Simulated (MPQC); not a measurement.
**HF/STO-3G(d) run of MgF2 (SMILES [F][Mg][F])**

What is the energy difference between two shapes of MgF2 at HF/STO-3G*? 

Program for the calculation: MPQC 2.3.1.

9 further runs of the same task are left out: 3 that didn't finish, 6 set aside as unsound or not needed.

**Experimental background.**

All the values below are compiled ones from reference works, and they serve as general checks rather than fine tests.

The standard enthalpy of formation of the gas from the elements is given as −723.5 kJ/mol [1]. An older compiled value, −182.9 kcal/mol at 298.15 K [2], is about 40 kJ/mol more negative. The first is the better reference, since it lies close to the modern value of about −174 kcal/mol and the second does not.

The mean Mg–F bond energy is listed as 131.3 kcal/mol [5]. This is half the energy of separating the molecule into atoms, not the energy needed to remove the first fluorine. It is also an old figure, some 8 kcal/mol above what modern thermochemistry gives.

The Mg–F bond length is 177 pm in the isolated molecule [6], an older value from electron diffraction at high temperature. It is suited only to a check to within a few picometres, and thermal motion makes it longer than the calculated equilibrium distance.

Two sets of vibrational frequencies refer to molecules held in a matrix. One, listed for a linear molecule, has the symmetric stretch at 550, the bend at 249 and the antisymmetric stretch at 842 cm⁻¹ [3]. The other, listed for a bent molecule, has 477, 240 and 840 cm⁻¹ [4]. The bent geometry, the 477 cm⁻¹ assignment and the assignment of the bend have all been disputed, so the antisymmetric stretch is the most useful of the three for comparison. Anharmonicity and the interaction with the matrix both tend to place its observed band below the harmonic frequency calculated for the free molecule.

Sources

[1] a printed reference work, on thermodynamic data and electrode potentials of magnesium compounds
[2] a printed reference work, on thermodynamic tables of gaseous halides and elements
[3] a printed reference work, on vibrational frequencies of triatomic metal halide molecules
[4] a printed reference work, on vibrational frequencies of triatomic metal halides
[5] a printed reference work, on polar covalence and bond energies of gaseous halides
[6] a printed reference work, on bonding and geometry of period 3 fluorides

The runs below aren't set against these values.

## (1) The structure to begin with

MgF2: 3 atoms, total charge 0, spin state singlet. As SMILES, `[F][Mg][F]`. The shape is that of a PBE0-D4/def2-TZVP optimisation.

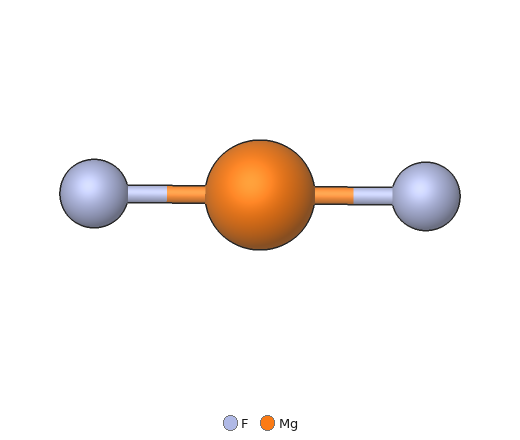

The structure, seen from a chosen angle (fluorine light blue, magnesium orange).

## (2) Energy and forces at HF/STO-3G(d)

Input file input.in:

```
% F2Mg
basis: STO-3G*
optimize: no
molecule:
  F  -1.414800 0.734800 -0.700800
  Mg -0.003600 -0.021600 -0.004400
  F  1.407500 -0.778000 0.691900
checkpoint: no
memory: 1000000000
multiplicity: 1
symmetry: c1
method: HF
gradient: yes
```

Launch:

```
mpqc input.in > input.out
```

What it wrote:

```text
MPQC: Massively Parallel Quantum Chemistry
[...]
  CLSCF::init: total charge = 0
[...]
  nbasis = 24
[...]
  iter     1 energy = -392.1612113558 delta = 4.04707e-01
[...]
  LUMO is    16   A =   0.234747
  total scf energy = -393.4697311076
[...]
Value of the MolecularEnergy: -393.4697311076
  Gradient of the MolecularEnergy:
      1   -0.0631744190
      2    0.0338616106
      3   -0.0311751074
      4    0.0000574543
      5   -0.0000289286
      6    0.0000301167
      7    0.0631169647
      8   -0.0338326821
      9    0.0311449907
  Function Parameters:
    value_accuracy    = 2.351707e-09 (1.000000e-08) (computed)
[...]
      symmetry = c1
[...]
```

Wall time 0.21 s (1 thread of Arm Neoverse N1, shared host).

## (3) The distorted shape, same level

Input file run.in:

```
% F2Mg
method: HF
checkpoint: no
basis: STO-3G*
symmetry: c1
optimize: no
memory: 1000000000
multiplicity: 1
molecule:
  F  -1.445438 0.833549 -0.635440
  Mg 0.033260 -0.019388 0.027116
  F  1.428670 -0.780673 0.717654
gradient: yes
```

Launch:

```
mpqc -o run.out run.in
```

What it wrote:

```text
MPQC: Massively Parallel Quantum Chemistry
[...]
  CLSCF::init: total charge = 0
[...]
  nbasis = 24
[...]
  iter     1 energy = -392.1059115738 delta = 4.05004e-01
[...]
  LUMO is    16   A =   0.233670
  total scf energy = -393.4553959288
[...]
Value of the MolecularEnergy: -393.4553959288
  Gradient of the MolecularEnergy:
      1   -0.0971504943
      2    0.0557843307
      3   -0.0439097549
      4    0.0402533178
      5   -0.0244745080
      6    0.0161558769
      7    0.0568971765
      8   -0.0313098228
      9    0.0277538779
  Function Parameters:
    value_accuracy    = 3.087131e-09 (1.000000e-08) (computed)
[...]
      symmetry = c1
[...]
```

Wall time 0.2 s (1 thread of Arm Neoverse N1, shared host).

## (4) What came out

At HF/STO-3G*:

| quantity | value |
| --- | --- |
| first shape: total energy | -393.46973 Eh |
| first shape: HOMO energy | -11.00 eV |
| first shape: LUMO energy | 6.39 eV |
| first shape: HOMO–LUMO gap | 17.39 eV |
| first shape: largest force on an atom | 4.019 eV/Å |
| distorted shape: total energy | -393.45540 Eh |
| distorted shape: HOMO energy | -10.69 eV |
| distorted shape: LUMO energy | 6.36 eV |
| distorted shape: HOMO–LUMO gap | 17.04 eV |
| distorted shape: largest force on an atom | 6.187 eV/Å |
| energy change with the atoms displaced | 0.390 eV |

What this shows: With the atoms displaced the energy rises by 0.39 eV (37.6 kJ/mol). The first shape isn't relaxed at this level, so the change isn't measured from a minimum. The minimal basis adds a large error of its own. The largest force (first shape) is 4.02 eV/Å: the shape isn't a stationary point for this species at this level.
